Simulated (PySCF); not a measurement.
# One shape, several levels: doublet GeH3Cl+

Aim: a comparison of 6 runs (U-r2SCAN/def2-TZVP, UB3LYP/def2-TZVP, UM06-L/def2-TZVP, UPBE0/def2-TZVP, UTPSS/def2-TZVP, UCCSD(T)/def2-TZVP) of doublet GeH3Cl+. Input form: a Python script.

The calculation is run with PySCF 2.14.0.

2 further runs of the same task are left out: 2 set aside as unsound or not needed. Runs told in other sessions of the task aren't counted.

**Experimental background.**

The values here refer to the free GeH₃Cl molecule, a symmetric top of C₃ᵥ symmetry, and all are compiled values from reference works. The Ge–Cl bond length is 2.150 Å, from infrared and microwave spectroscopy of the gas [3]. The total electric dipole moment in the gas phase is 2.13 ± 0.02 D [2].

Vibrational spectroscopy of the gas gives all six fundamentals, three of species a₁ and three doubly degenerate ones of species e. The Ge–H stretches lie at 2121 cm⁻¹ (ν₁, a₁) and 2129.1 cm⁻¹ (ν₄, e) [1]. The GeH₃ deformations follow at 848 cm⁻¹ (ν₂, a₁) and 874.7 cm⁻¹ (ν₅, e), and the GeH₃ rock at 603.9 cm⁻¹ (ν₆, e) [1]. The lowest fundamental, mainly the Ge–Cl stretch, is at 423 cm⁻¹ (ν₃, a₁) [1]. The two Ge–H stretches are thus only about 8 cm⁻¹ apart, with the degenerate one higher, while the two deformations differ by about 27 cm⁻¹ in the same order.

These are observed fundamentals, and anharmonicity places the two Ge–H stretches some tens of cm⁻¹ below the corresponding harmonic frequencies, with much smaller effects expected for the Ge–Cl stretch. The compiled values suit a general check of a calculation better than a fine test.

Sources

[1] a printed reference work, on vibrational frequencies of small polyatomic molecules
[2] a printed reference work, on gas-phase electric dipole moments of inorganic molecules
[3] a printed reference work, on gas-phase molecular structures, bond lengths and angles

This is context; the session makes no direct comparison.

### Step 1. The system as given

GeH3Cl+ has 5 atoms, charge +1, and is taken as a doublet. As SMILES of the parent species, `[Cl][GeH3]`. The shape is that of a PBE0-D4/def2-TZVP optimisation. That shape belongs to the parent species and isn't relaxed for this state.

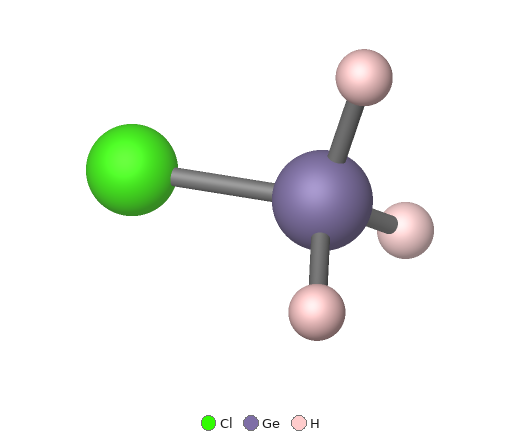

Viewed from a chosen angle; chlorine green, germanium purple, hydrogen pink.

### Step 2. A single-point energy at U-r2SCAN/def2-TZVP (run 1)

input.py

```python
from pyscf import gto, dft

system = gto.M(
    atom=[
    ('Cl', (-1.875800, -0.025100, 0.641300)),
    ('Ge', (0.161800, -0.013900, -0.060600)),
    ('H', (0.160400, 0.656200, -1.438100)),
    ('H', (0.619000, -1.473700, -0.140600)),
    ('H', (0.984500, 0.782900, 0.956700)),
],
    charge=1,
    spin=1,
    max_memory=1860,
    verbose=4,
    basis='def2-tzvp',
)

mf = dft.UKS(system)
mf.xc = 'r2scan'
mf.conv_tol = 1e-10
mf.grids.level = 5
mf.kernel()
if not mf.converged:
    mf = mf.newton().run(mf.mo_coeff, mf.mo_occ)

etot = mf.e_tot
print('Final energy', etot)
```

Started as:

```sh
$ OMP_NUM_THREADS=1 python input.py
```

Standard output:

```text
PySCF version 2.14.0

[... 56 lines left out ...]
WARN: beta  nocc = 25  HOMO -0.330542810310824 >= LUMO -0.330535873829398
[... 6 lines left out ...]
WARN: beta  nocc = 25  HOMO -0.534617611277328 >= LUMO -0.533683895667111
[... 6 lines left out ...]
WARN: beta  nocc = 25  HOMO -0.545169031256711 >= LUMO -0.545134893377363
[... 92 lines left out ...]
converged SCF energy = -2538.60066909292  <S^2> = 0.75794872  2S+1 = 2.007933
Final energy -2538.6006690929207
```

Run time: 3.6 min. Hardware: 1 thread of Arm Neoverse V1, shared host; peak memory 0.57 GiB.

### Step 3. The energy at UB3LYP/def2-TZVP (run 2)

calc.py

```python
from pyscf import gto, dft

mol = gto.M(
    atom='''
Cl      -1.875800      -0.025100       0.641300
Ge       0.161800      -0.013900      -0.060600
H        0.160400       0.656200      -1.438100
H        0.619000      -1.473700      -0.140600
H        0.984500       0.782900       0.956700
''',
    charge=1,
    basis='def2-tzvp',
    verbose=3,
    max_memory=1860,
    spin=1,
)

mf = dft.UKS(mol)
mf.xc = 'b3lyp'
mf.grids.level = 5
mf.conv_tol = 1e-10
mf.kernel()
if not mf.converged:
    mf = mf.newton().run(mf.mo_coeff, mf.mo_occ)

etot = mf.e_tot
print('Final energy', etot)
```

Started as:

```sh
$ OMP_NUM_THREADS=1 python calc.py
```

Standard output:

```text
WARN: HOMO -0.335846648586353 >= LUMO -0.335846648586354

converged SCF energy = -2538.70527210097  <S^2> = 0.756546  2S+1 = 2.0065353
Final energy -2538.7052721009686
```

Run time: 61 s. Hardware: 1 thread of Arm Neoverse V1, shared host; peak memory 0.54 GiB.

Runs 3 to 4 aren't shown in full; the table further down has their settings and results.

### Step 4. A single-point energy at UTPSS/def2-TZVP (run 5)

calc.py

```python
from pyscf import gto, dft

molecule = gto.M(
    atom='''
Cl      -1.875800      -0.025100       0.641300
Ge       0.161800      -0.013900      -0.060600
H        0.160400       0.656200      -1.438100
H        0.619000      -1.473700      -0.140600
H        0.984500       0.782900       0.956700
''',
    spin=1,
    max_memory=1860,
    basis='def2-tzvp',
    verbose=4,
    charge=1,
)

myscf = dft.UKS(molecule, xc='tpss')
myscf.grids.level = 5
myscf.conv_tol = 1e-10
myscf.kernel()
if not myscf.converged:
    myscf = myscf.newton().run(myscf.mo_coeff, myscf.mo_occ)

etot = myscf.e_tot
print(f'total energy: {etot:.8f} hartree')
```

Started as:

```sh
$ OMP_NUM_THREADS=1 python calc.py
```

Standard output:

```text
PySCF version 2.14.0

[... 54 lines left out ...]
WARN: beta  nocc = 25  HOMO -0.324940737059616 >= LUMO -0.32493419712464
[... 10 lines left out ...]
WARN: beta  nocc = 25  HOMO -0.540513419966076 >= LUMO -0.540456247720919
[... 10 lines left out ...]
WARN: beta  nocc = 25  HOMO -0.52764702863329 >= LUMO -0.527099200790248
[... 92 lines left out ...]
converged SCF energy = -2538.64496871422  <S^2> = 0.75532622  2S+1 = 2.0053191
total energy: -2538.64496871 hartree
```

Run time: 2.7 min. Hardware: 1 thread of Arm Neoverse V1, shared host; peak memory 0.57 GiB.

### Step 5. The energy at UCCSD(T)/def2-TZVP (run 6)

calc.py

```python
from pyscf import gto, cc

mol = gto.M(
    atom='''
Cl    -1.875800    -0.025100     0.641300
Ge     0.161800    -0.013900    -0.060600
H      0.160400     0.656200    -1.438100
H      0.619000    -1.473700    -0.140600
H      0.984500     0.782900     0.956700
''',
    charge=1,
    verbose=3,
    max_memory=1860,
    spin=1,
    basis='def2-tzvp',
)

mf = mol.UHF()
mf.conv_tol = 1e-10
mf.kernel()
if not mf.converged:
    mf = mf.newton().run(mf.mo_coeff, mf.mo_occ)

mycc = cc.CCSD(mf, frozen=14)
mycc.kernel()
e_t = mycc.ccsd_t()
e_final = mycc.e_tot + e_t
print('E = %.10f Eh' % e_final)
```

Started as:

```sh
$ OMP_NUM_THREADS=1 python calc.py
```

Standard output:

```text
converged SCF energy = -2536.27600793237  <S^2> = 0.76290017  2S+1 = 2.0128588
E(UCCSD) = -2536.717390582942  E_corr = -0.4413826505674882
UCCSD(T) correction = -0.0161017603630545
E = -2536.7334923433 Eh
```

Run time: 6.8 min. Hardware: 1 thread of Arm Neoverse V1, shared host; peak memory 2.8 GiB.

### Step 6. The series

| run | level | integration grid | frozen core orbitals | energy (Eh) | HOMO energy (eV) | LUMO energy (eV) | ⟨S²⟩ | wall time |
| --- | --- | --- | --- | --- | --- | --- | --- | --- |
| 1 | U-r2SCAN/def2-TZVP | 5 | – | -2538.600669 | -14.56 | -14.27 | 0.758 | 3.6 min |
| 2 | UB3LYP/def2-TZVP | 5 | – | -2538.705272 | -15.34 | -13.78 | 0.757 | 61 s |
| 3 | UM06-L/def2-TZVP | 5 | – | -2538.586851 | -14.45 | -14.32 | 0.755 | 2 min |
| 4 | UPBE0/def2-TZVP | 5 | – | -2538.222126 | -15.56 | -13.56 | 0.758 | 75 s |
| 5 | UTPSS/def2-TZVP | 5 | – | -2538.644969 | -14.44 | -14.30 | 0.755 | 2.7 min |
| 6 | UCCSD(T)/def2-TZVP | – | 14 | -2536.733492 | -18.60 | -8.97 | 0.763 | 6.8 min |

### Step 7. What came out

```
                                                         quantity           value
                                              run 6: total energy  -2536.73349 Eh
run 6: HOMO energy (Hartree–Fock orbitals) (highest over α and β)       -18.60 eV
 run 6: LUMO energy (Hartree–Fock orbitals) (lowest over α and β)        -8.97 eV
              run 6: correlation energy (14 core orbitals frozen)      -457.5 mEh
                                            run 6: (T) correction      -16.10 mEh
                         run 6: ⟨S²⟩ of the reference determinant           0.763
                                             run 6: T1 diagnostic           0.031
```

What this shows: Totals of different functionals can't be ranked against each other. All runs together took 17 min, the longest 6.8 min.
